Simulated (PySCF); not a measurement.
# AlO (SMILES [O]=[Al]): UM06-2X/STO-3G

What is the vertical doublet–quartet gap of AlO at UM06-2X/STO-3G? The job is set up through a Python script.

The results are computed with PySCF 2.14.0.

17 further runs of the same task are left out: 7 that didn't finish, 10 set aside as unsound or not needed.

**What is known from experiment.**

Q: How long is the bond?
A: A compiled value for the doublet Σ ground state is 1.6176 Å [4].

Q: What is known of its rotation and vibration?
A: For ²⁷Al¹⁶O in its ²Σ⁺ ground state, the compiled equilibrium rotational constant B_e is 0.6413856 cm⁻¹ [5]. The harmonic wavenumber ω_e is given as 979.49 cm⁻¹ [5] and 979.2 cm⁻¹ [1]. Both are harmonic constants, to be set beside a harmonic calculation; anharmonicity puts the observed fundamental lower by roughly 14 cm⁻¹.

Q: How strong is the bond?
A: Compiled spectroscopic data give D₀ = 4.23 × 10⁴ cm⁻¹, counted from the ground vibrational state [1]; this is about 5.2 eV. Two older compiled values lie on either side, at 106 kcal/mol (about 4.6 eV) [2] and 5.98 eV [3]. The first is preferred, since later determinations fall near 5.3 eV and the older two miss them widely.

Q: What separates D₀ from a calculated well depth?
A: Zero-point energy makes the well depth larger than D₀ by about 0.06 eV. A calculation without spin-orbit coupling adds roughly 0.02 eV more, because it misses the lowering of the separated atoms.

Q: What is the enthalpy of formation?
A: Compiled values for the gas are 91.2 kJ/mol [6] and 83.68 kJ/mol [7]. Both are old, and later evaluations are lower, near 67 kJ/mol.

Sources

[1] a printed reference work, on spectroscopic constants of ground-state diatomic molecules
[2] a printed reference work, on flame atomization and dissociation of metal compounds
[3] a printed reference work, on flame emission and atomic absorption spectrometry
[4] a printed reference work, on bond properties of heteronuclear diatomic molecules
[5] a printed reference work, on spectroscopic constants of diatomic molecules
[6] a printed reference work, on standard thermodynamic properties of inorganic substances
[7] a printed reference work, on thermochemical data of aluminium and boron compounds

The runs below aren't set against these values.

### Step 1. The structure to begin with

AlO: 2 atoms, total charge 0, spin state doublet. SMILES: `[O]=[Al]`. The shape is that of a PBE0-D4/def2-TZVP optimisation.

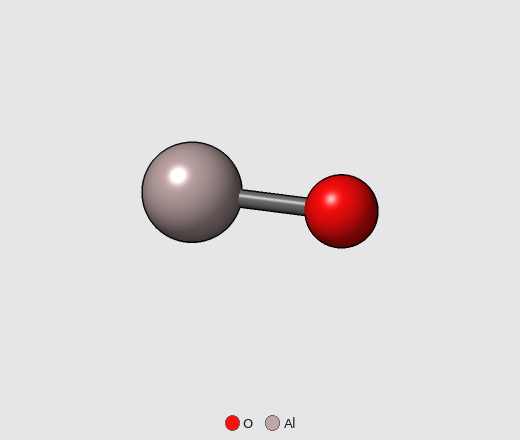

Viewed from a chosen angle; oxygen red, aluminium light grey.

### Step 2. The energy at UM06-2X/STO-3G

The input, input.xyz:

```xyz
2

O      0.000000     0.000000    -0.024920
Al     0.000000     0.000000     1.594970
```

The input, job.py:

```python
from pyscf import gto, dft

mol = gto.M(
    atom='input.xyz',
    basis='sto-3g',
    max_memory=1860,
    spin=1,
    verbose=3,
)

ks = dft.UKS(mol)
ks.xc = 'm06-2x'
ks.grids.level = 5
ks.conv_tol = 1e-10
ks.kernel()
if not ks.converged:
    ks = ks.newton().run(ks.mo_coeff, ks.mo_occ)

etot = ks.e_tot
print(f'total energy: {etot:.8f} hartree')
```

Started as:

```bash
$ OMP_NUM_THREADS=1 python job.py
```

What it wrote:

```text
WARN: HOMO -0.202179759196121 >= LUMO -0.202179759196123

converged SCF energy = -313.587876505936  <S^2> = 0.76156215  2S+1 = 2.0115289
total energy: -313.58787651 hartree
```

Wall time 3.3 s (1 thread of Arm Neoverse V2, shared host); peak memory 0.18 GiB.

### Step 3. The quartet, same level

The input, run.py:

```python
from pyscf import gto, dft

mol = gto.M(
    atom='''
O    0.000000   0.000000  -0.024920
Al   0.000000   0.000000   1.594970
''',
    basis='sto-3g',
    verbose=3,
    max_memory=1860,
    charge=0,
    spin=3,
)

mf = dft.UKS(mol, xc='m06-2x')
mf.conv_tol = 1e-10
mf.grids.level = 5
mf.kernel()
if not mf.converged:
    mf = mf.newton().run(mf.mo_coeff, mf.mo_occ)

e_tot = mf.e_tot
print('E(%s) = %.9f' % ('M06-2X', e_tot))
```

Started as:

```bash
$ OMP_NUM_THREADS=1 python run.py
```

What it wrote:

```text
WARN: HOMO 0.133005943492441 >= LUMO -0.424913790434614

WARN: HOMO 0.0775030570484556 >= LUMO 0.0563522877960699

converged SCF energy = -313.403522120839  <S^2> = 3.7520533  2S+1 = 4.0010265
E(M06-2X) = -313.403522121
```

Wall time 4.5 s (1 thread of Arm Neoverse V2, shared host); peak memory 0.18 GiB.

### Step 4. Outcome

Level: UM06-2X/STO-3G.

```
                                        quantity          value
                           doublet: total energy  -313.58788 Eh
                          doublet: dipole moment         2.71 D
     doublet: HOMO energy (highest over α and β)       -3.66 eV
      doublet: LUMO energy (lowest over α and β)        2.90 eV
                                   doublet: ⟨S²⟩          0.762
                           quartet: total energy  -313.40352 Eh
                          quartet: dipole moment         1.89 D
                                   quartet: ⟨S²⟩          3.752
vertical energy of the quartet above the doublet       5.017 eV
```

In words: At this shape the quartet lies 5.02 eV (116 kcal/mol) above the doublet. In a minimal basis such a difference can be off by several eV, whatever the method.
